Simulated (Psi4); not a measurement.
# UHCTH/407/aug-cc-pVTZ-DK run of SiF2 (SMILES F[Si]F)

Aim: the electrostatic solvation energy at fixed shape (ddPCM, carbon tetrachloride) of SiF2 at UHCTH/407/aug-cc-pVTZ-DK, from 2 runs. 

The results are computed with Psi4 1.11.

2 further runs of the same task are left out: 2 set aside as unsound or not needed.

**What is known from experiment.**

The species is the free difluorosilylene molecule, with a singlet ground state, X ¹A₁. All values are taken from reference works.

Geometry offers the most direct comparison. Microwave spectroscopy gives an equilibrium Si–F distance of 1.590 Å and an equilibrium F–Si–F angle of 100.8° [5], which correspond to the minimum of a calculated potential surface. The effective r₀ angle is 101.0° [4]. The rotational constants A₀ = 1.021, B₀ = 0.294 and C₀ = 0.228 cm⁻¹ [4] belong to the ground vibrational level, so constants computed from a static geometry differ from them by vibrational averaging.

For the gas, the symmetric stretch is given as 853 cm⁻¹ and the bend as 344 cm⁻¹ [3]. A second compilation puts the bend at 345 cm⁻¹, listed with matrix data but possibly from gas-phase work, and the symmetric and antisymmetric stretches of the matrix-isolated molecule at 851.5 and 864.6 cm⁻¹ [2]. These are observed fundamentals. Harmonic frequencies should lie above them, by roughly 10 cm⁻¹ for the stretches and less for the bend. The matrix values also contain a shift due to the host, which a calculation on the free molecule leaves out.

The electric dipole moment of the singlet is 1.23 ± 0.02 D [1].

Two excited states have r₀ structures from electronic spectroscopy. The triplet ³B₁ has a bond length of 1.586 Å and an angle of 113.1°, and the singlet ¹B₁ has 1.601 Å and 115.9° [3]. The origin T₀₀ of the triplet lies 26319.478 cm⁻¹ above the ground state [3]. It connects the lowest vibrational levels of the two states, so its counterpart is the adiabatic energy difference corrected for the change in zero-point energy, not the vertical excitation energy. The singlet A ¹B₁ is excited from the ground state at 225 nm in laser-induced fluorescence on fluorine-containing plasmas [6]. That wavelength marks a vibronic transition and is likewise no measure of the vertical energy.

The enthalpy of formation is much less settled. The values for the gas are −638 ± 6 kJ/mol at 298 K [9], −619 ± 17 kJ/mol from tensimetric work [7], −587.85 kJ/mol [8] and −582 kJ/mol from transpiration measurements [7]. The first two agree within their uncertainties. The last two are older values and carry less weight. With 56 kJ/mol between the extremes, the set can expose a gross error in a computed enthalpy but cannot rank good methods.

The first ionisation energy of 11.29 ± 0.1 eV, from retarding-potential-difference electron impact [10], is an old threshold. Later values are lower, near 10.8 eV, and it is a poor target for calculation.

Sources

[1] a printed reference work, on gas-phase electric dipole moments of inorganic molecules
[2] a printed reference work, on vibrational frequencies of triatomic metal halides
[3] a printed reference work, on spectroscopy of triatomic heavy carbene analogs
[4] a printed reference work, on rotational constants and geometry of small molecules
[5] a printed reference work, on gas-phase molecular structures of inorganic molecules
[6] a printed reference work, on laser-induced fluorescence detection of plasma species
[7] a printed reference work, on structures and heats of formation of silylenes
[8] a printed reference work, on thermochemical and exergy tables of inorganic chemicals
[9] a printed reference work, on enthalpies of formation of free radicals
[10] a printed reference work, on ionization and appearance potentials of silicon compounds

This is context; the session makes no direct comparison.

## Step 1: The structure to begin with

SiF2: 3 atoms, total charge 0, spin state singlet. SMILES: `F[Si]F`. Geometry: relaxed at PBE0-D4/def2-TZVP.

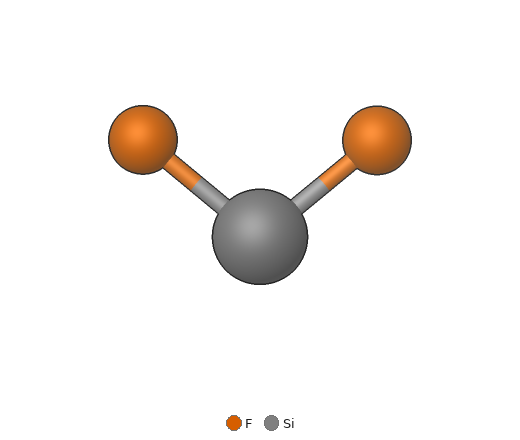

Viewed from a chosen angle; fluorine orange, silicon grey.

## Step 2: Energy and one-electron properties at UHCTH/407/aug-cc-pVTZ-DK

File calc.dat:

```
memory 1600 mb

molecule geom {
  F      0.166300     1.246800     0.229400
  Si    -0.594900    -0.046400    -0.330100
  F      0.428600    -1.200400     0.100700
  symmetry c1
}

set basis aug-cc-pVTZ-DK
set reference uks
set scf_type pk

E, wfn = energy("hcth407", return_wfn=True)
oeprop(wfn, "QUADRUPOLE", "ESP_AT_NUCLEI", "NO_OCCUPATIONS", "MAYER_INDICES", title="HCTH407")
print_variables()
```

Launch:

```console
psi4 -i calc.dat -o calc.out -n 1
```

calc.out:

```text
[...]
  Running in c1 symmetry.
[...]
  Nuclear repulsion =  100.658413605206462
[...]
  Multiplicity = 1
[...]
  Nalpha       = 16
  Nbeta        = 16
[...]
    Number of basis functions: 142
[...]
   @UKS iter   1:  -489.02371780917139   -3.23379e-01   5.09640e-03 DIIS/ADIIS
[...]
   @UKS iter   7:  -489.17727196273086   -3.06356e-07   5.37668e-07 DIIS
[...]
   @S^2 Observed:               -1.421085472E-14
[...]
    Orbital Energies [Eh]
    ---------------------
    Alpha Occupied:
       1A    -65.338385     2A    -24.251074     3A    -24.251034
       4A     -5.169398     5A     -3.591506     6A     -3.587219
       7A     -3.582821     8A     -1.131751     9A     -1.111324
      10A     -0.518963    11A     -0.456351    12A     -0.425714
      13A     -0.424694    14A     -0.398273    15A     -0.379914
      16A     -0.269957
    Alpha Virtual:
      17A     -0.117654    18A     -0.033623    19A     -0.018462
      20A      0.008732    21A      0.034022    22A      0.055260
      23A      0.055732    24A      0.081785    25A      0.082907
[...]
  @UKS Final Energy:  -489.17727196273086
   => Energetics <=
    Nuclear Repulsion Energy =            100.6584136052064622
    One-Electron Energy =                -880.6976180378903791
    Two-Electron Energy =                 332.7980125604089494
    DFT Exchange-Correlation Energy =     -41.9360800904558602
    Empirical Dispersion Energy =           0.0000000000000000
    VV10 Nonlocal Energy =                  0.0000000000000000
    Total Energy =                       -489.1772719627308561
[...]
 Multipole Moments:
 ------------------------------------------------------------------------------------
     Multipole            Electronic (a.u.)      Nuclear  (a.u.)        Total (a.u.)
 ------------------------------------------------------------------------------------
 L = 1.  Multiply by 2.5417464519 to convert [e a0] to [Debye]
 Dipole X            :          0.4204660           -0.8292942           -0.4088282
 Dipole Y            :          0.0287398           -0.0568279           -0.0280881
 Dipole Z            :         -0.0000000           -0.0000000           -0.0000000
 Magnitude           :                                                    0.4097919
 L = 2.  Multiply by 1.3450342976 to convert [e a0^2] to [Debye ang]
 Quadrupole XX       :        -47.3624012           29.7646112          -17.5977900
 Quadrupole XY       :          4.7127904           -4.6496571            0.0631332
[...]
```

Run time: 15 s. Hardware: 1 thread of AMD EPYC 7R13 (Zen 3), shared host; peak memory 1.3 GiB.

## Step 3: The charge distribution at UHCTH/407/aug-cc-pVTZ-DK (ddPCM carbon tetrachloride)

File job.json:

```json
{
 "schema_name": "qcschema_input",
 "schema_version": 1,
 "molecule": {
  "schema_name": "qcschema_molecule",
  "schema_version": 2,
  "symbols": ["F", "Si", "F"],
  "geometry": [0.31426145, 2.35611053, 0.43350317, -1.12419807, -0.08768329, -0.62379859, 0.80993662, -2.26842724, 0.19029542],
  "molecular_charge": 0,
  "molecular_multiplicity": 1,
  "fix_symmetry": "c1"
 },
 "driver": "energy",
 "model": {
  "method": "hcth407",
  "basis": "aug-cc-pVTZ-DK"
 },
 "keywords": {
  "reference": "uks",
  "scf_type": "pk",
  "ddx": true,
  "ddx_model": "pcm",
  "ddx_solvent": "carbontetrachloride",
  "ddx_radii_set": "bondi",
  "scf_properties": ["QUADRUPOLE", "ESP_AT_NUCLEI", "NO_OCCUPATIONS", "MAYER_INDICES"]
 }
}
```

Launch:

```console
psi4 --qcschema job.json -n 1 --memory 1600MB
```

stdout:

```text
[...]
  Running in c1 symmetry.
[...]
  Nuclear repulsion =  100.658413757844158
[...]
  Multiplicity = 1
[...]
  Nalpha       = 16
  Nbeta        = 16
[...]
    Number of basis functions: 142
[...]
   @UKS iter   1:  -489.02637119480181   -3.26015e-01   5.08776e-03 ADIIS/DIIS
[...]
   @UKS iter   8:  -489.17857788738621   -1.01714e-07   3.17068e-07 DIIS
[...]
   @S^2 Observed:                2.842170943E-14
[...]
    Orbital Energies [Eh]
    ---------------------
    Alpha Occupied:
       1A    -65.335383     2A    -24.249445     3A    -24.249419
       4A     -5.166338     5A     -3.588413     6A     -3.584184
       7A     -3.579747     8A     -1.130373     9A     -1.110012
      10A     -0.517742    11A     -0.455516    12A     -0.424009
      13A     -0.423387    14A     -0.396875    15A     -0.378866
      16A     -0.266115
    Alpha Virtual:
      17A     -0.112252    18A     -0.027436    19A     -0.016971
      20A      0.015333    21A      0.045477    22A      0.047137
      23A      0.070613    24A      0.087202    25A      0.090283
[...]
  @UKS Final Energy:  -489.17857788738621
   => Energetics <=
    Nuclear Repulsion Energy =            100.6584137578441585
    One-Electron Energy =                -880.6973012871142146
    Two-Electron Energy =                 332.7997195815554505
    DFT Exchange-Correlation Energy =     -41.9380434884999715
    Empirical Dispersion Energy =           0.0000000000000000
    VV10 Nonlocal Energy =                  0.0000000000000000
    DD Solvation Energy =                 -0.0013664511716789
    Total Energy =                       -489.1785778873862114
[...]
 Multipole Moments:
 ------------------------------------------------------------------------------------
     Multipole            Electronic (a.u.)      Nuclear  (a.u.)        Total (a.u.)
 ------------------------------------------------------------------------------------
 L = 1.  Multiply by 2.5417464519 to convert [e a0] to [Debye]
 Dipole X            :          0.3854364           -0.8292942           -0.4438577
 Dipole Y            :          0.0260498           -0.0568279           -0.0307781
 Dipole Z            :          0.0000000            0.0000000            0.0000000
 Magnitude           :                                                    0.4449236
 L = 2.  Multiply by 1.3450342976 to convert [e a0^2] to [Debye ang]
 Quadrupole XX       :        -47.3797477           29.7646110          -17.6151367
 Quadrupole XY       :          4.7185246           -4.6496574            0.0688672
[...]
```

The result, in JSON:

```text
{
 "driver": "energy",
 "model": {
  "method": "hcth407",
  "basis": "aug-cc-pVTZ-DK"
 },
 "success": true,
 "return_result": -489.1785778873862,
 "properties": {
  "calcinfo_nbasis": 142,
  "calcinfo_nmo": 142,
  "calcinfo_nalpha": 16,
  "calcinfo_nbeta": 16,
  "calcinfo_natom": 3,
  "nuclear_repulsion_energy": 100.65841375784416,
  "return_energy": -489.1785778873862,
  "scf_one_electron_energy": -880.6973012871142,
  "scf_two_electron_energy": 332.79971958155545,
  "scf_xc_energy": -41.93804348849997,
  "scf_dipole_moment": [-0.44385774764770813, -0.030778108091998185, 2.247054527554651e-14],
  "scf_total_energy": -489.1785778873862,
  "scf_iterations": 8
 }
}
```

Wall time 19 s (1 thread of AMD EPYC 7R13 (Zen 3), shared host); peak memory 1.3 GiB.

## Step 4: Summary of results

At UHCTH/407/aug-cc-pVTZ-DK:

| quantity | value |
| --- | --- |
| gas phase: total energy | -489.17727 Eh |
| gas phase: dipole moment | 1.04 D |
| gas phase: HOMO energy | -7.35 eV |
| gas phase: LUMO energy | -3.20 eV |
| gas phase: HOMO–LUMO gap | 4.14 eV |
| ddPCM, carbon tetrachloride: total energy | -489.17858 Eh |
| ddPCM, carbon tetrachloride: dipole moment | 1.13 D |
| ddPCM, carbon tetrachloride: HOMO energy | -7.24 eV |
| ddPCM, carbon tetrachloride: LUMO energy | -3.05 eV |
| ddPCM, carbon tetrachloride: HOMO–LUMO gap | 4.19 eV |
| ddPCM, carbon tetrachloride: solvent term in the energy | -3.6 kJ/mol |
| energy change from gas to solvent at fixed shape | -0.036 eV |

The solvent model (ddPCM, carbon tetrachloride) lowers the energy by 0.04 eV (−3.4 kJ/mol) at the same shape. It holds the electrostatic part alone, without cavity or dispersion terms. The basis (gas phase) was made for a relativistic Hamiltonian, but the run is non-relativistic. The basis (ddPCM, carbon tetrachloride) was made for a relativistic Hamiltonian, but the run is non-relativistic.
